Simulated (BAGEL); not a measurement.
**ROHF/6-31G(d) (density fitting with cc-pvqz-jkfit, spherical functions) run of PH (SMILES [PH])**

What is the energy change on altering one bond length of PH at ROHF/6-31G* (density fitting with cc-pvqz-jkfit, spherical functions)? 

The calculation is run with BAGEL 1.2.2.

2 further runs of the same task are left out: 2 set aside as unsound or not needed.

**What is known from experiment.**

The values here are for the free PH radical in the gas phase and its deuterated form PD, all taken from reference works. For the X ³Σ⁻ ground state, an equilibrium P–H bond length of 1.422 Å is tabulated [2]. Rotational analysis of the emission bands of ³¹P²H gives r₀ = 1.429 Å in the same state and 1.461 Å in the excited A ³Π state [3], so the bond lengthens by 0.032 Å on excitation. The r₀ values are effective lengths for the lowest vibrational level and include zero-point motion, which makes them longer than the equilibrium length by roughly 0.01 Å.

The rotational constants B₀, from the electronic emission spectrum, are 8.412 cm⁻¹ (X ³Σ⁻) and 8.025 cm⁻¹ (A ³Π) for ³¹P¹H, and 4.363 and 4.175 cm⁻¹ for the same two states of ³¹P²H [3]. Deuteration nearly halves B₀ because it almost doubles the reduced mass, while the drop from X to A in both isotopologues reflects the longer bond of the excited state. These constants also refer to the lowest vibrational level, and so lie slightly below the equilibrium constants.

The harmonic frequency ωₑ of the ground state is tabulated as 2380 cm⁻¹ [2], but this is an old value, and later measurements give about 2365 cm⁻¹. The electron affinity of the neutral radical is 1.03 eV [1].

Sources

[1] a printed reference work, on molecular dipole moments, polarizabilities and electron affinities
[2] a printed reference work, on ab initio calculations of small molecule properties
[3] a printed reference work, on spectroscopic constants of diatomic molecules

The runs below aren't set against these values.

### 1 The structure to begin with

The species is PH (2 atoms), meant as a triplet with charge 0. As SMILES, `[PH]`. The coordinates come from a PBE0-D4/def2-TZVP relaxation.

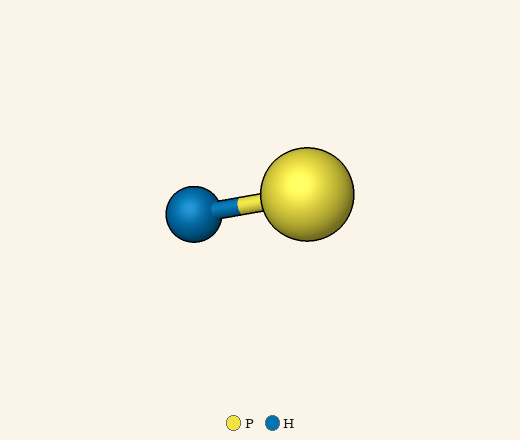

The structure, seen from a chosen angle (phosphorus yellow, hydrogen blue).

### 2 The energy at ROHF/6-31G(d) (density fitting with cc-pvqz-jkfit, spherical functions)

calc.json

```json
{ "bagel": [

{
  "title": "molecule",
  "basis": "6-31gs.json",
  "df_basis": "cc-pvqz-jkfit",
  "angstrom": "true",
  "geometry": [
    { "atom": "P", "xyz": [       0.000000,       0.000000,      -0.014610 ] },
    { "atom": "H", "xyz": [       0.000000,       0.000000,       1.413680 ] }
  ]
},

{
  "title": "rohf",
  "nopen": 2
},

{
  "title": "print",
  "file": "orbitals.molden",
  "orbitals": "true"
}

]}
```

The basis set 6-31G* is read from a file made from the Basis Set Exchange's data (not shown).

Launch:

```console
BAGEL_NUM_THREADS=1 BAGEL calc.json > calc.out
```

Output:

```text
* using 1 threads per process

  ===============================================================
  ===============================================================

  *** Geometry ***

  { "atom" : "P", "xyz" : [      0.000000,      0.000000,     -0.027609 ] },
  { "atom" : "H", "xyz" : [      0.000000,      0.000000,      2.671468 ] },

  Number of auxiliary basis functions:      199

  Since a DF basis is specified, we compute 2- and 3-index integrals:
    o Being stored without compression. Storage requirement is 0.001 GB

  Number of basis functions:       20
  Number of electrons      :       16

    * METHOD: MOLECULE                             0.02

  *** Open-shell HF ***

  === Nuclear Repulsion ===
     5.5574555308

      * DIIS with orbital gradients will be used.

  === ROHF iteration (6-31gs.json) ===
      0       -341.24781063          0.02106583           0.00
      1       -341.25703220          0.00476791           0.00
      2       -341.25775308          0.00148137           0.00
      3       -341.25782853          0.00012664           0.00
      4       -341.25782203          0.00003539           0.00
      5       -341.25782252          0.00000275           0.00
      6       -341.25782305          0.00000044           0.00
      7       -341.25782310          0.00000012           0.00
      8       -341.25782310          0.00000002           0.00
      9       -341.25782310          0.00000000           0.00
    * SCF iteration converged.

    * S^2 (ROHF) is 2.0000

    * Permanent dipole moment:
           (    0.000000,     0.000000,    -0.258668) a.u.

    * METHOD: ROHF                                 0.04

    * METHOD: PRINT                                0.00

  ===============================================================
```

Run time: 0.22 s. Hardware: 1 thread of Arm Neoverse V2, shared host.

### 3 The distorted shape

input.json

```json
{ "bagel": [

{
  "title": "molecule",
  "basis": "6-31gs.json",
  "df_basis": "cc-pvqz-jkfit",
  "angstrom": true,
  "geometry": [
    { "atom": "P", "xyz": [       0.000000,       0.000000,      -0.228820 ] },
    { "atom": "H", "xyz": [       0.000000,       0.000000,       1.413680 ] }
  ]
},

{
  "title": "rohf",
  "nopen": 2
},

{
  "title": "print",
  "file": "orbitals.molden",
  "orbitals": true
}

]}
```

The basis set 6-31G* is read from a file made from the Basis Set Exchange's data (not shown).

Launch:

```console
BAGEL_NUM_THREADS=1 BAGEL input.json > input.out
```

Output:

```text
* using 1 threads per process

  ===============================================================
  ===============================================================

  *** Geometry ***

  { "atom" : "P", "xyz" : [      0.000000,      0.000000,     -0.432407 ] },
  { "atom" : "H", "xyz" : [      0.000000,      0.000000,      2.671468 ] },

  Number of auxiliary basis functions:      199

  Since a DF basis is specified, we compute 2- and 3-index integrals:
    o Being stored without compression. Storage requirement is 0.001 GB

  Number of basis functions:       20
  Number of electrons      :       16

    * METHOD: MOLECULE                             0.02

  *** Open-shell HF ***

  === Nuclear Repulsion ===
     4.8326685906

      * DIIS with orbital gradients will be used.

  === ROHF iteration (6-31gs.json) ===
      0       -341.23272749          0.01717377           0.00
      1       -341.24118501          0.00455361           0.00
      2       -341.24195409          0.00145044           0.00
      3       -341.24204760          0.00013066           0.00
      4       -341.24203981          0.00003681           0.00
      5       -341.24203991          0.00000431           0.00
      6       -341.24204028          0.00000051           0.00
      7       -341.24204033          0.00000007           0.00
      8       -341.24204034          0.00000002           0.00
      9       -341.24204034          0.00000000           0.00
    * SCF iteration converged.

    * S^2 (ROHF) is 2.0000

    * Permanent dipole moment:
           (    0.000000,    -0.000000,    -0.080840) a.u.

    * METHOD: ROHF                                 0.04

    * METHOD: PRINT                                0.00

  ===============================================================
```

It took 0.22 s on 1 thread of Arm Neoverse V2, shared host.

### 4 Outcome

Level: ROHF/6-31G* (density fitting with cc-pvqz-jkfit, spherical functions).

| quantity | value |
| --- | --- |
| first shape: total energy | -341.25782 Eh |
| first shape: dipole moment | 0.66 D |
| first shape: ⟨S²⟩ | 2.000 |
| distorted shape: total energy | -341.24204 Eh |
| distorted shape: dipole moment | 0.21 D |
| distorted shape: ⟨S²⟩ | 2.000 |
| energy change with the P1–H2 bond stretched from 1.428 to 1.643 Å | 0.429 eV |

**Reading.** With the P1–H2 bond stretched from 1.428 to 1.643 Å the energy rises by 0.43 eV (41.4 kJ/mol). The first shape isn't relaxed at this level, so the change isn't measured from a minimum.
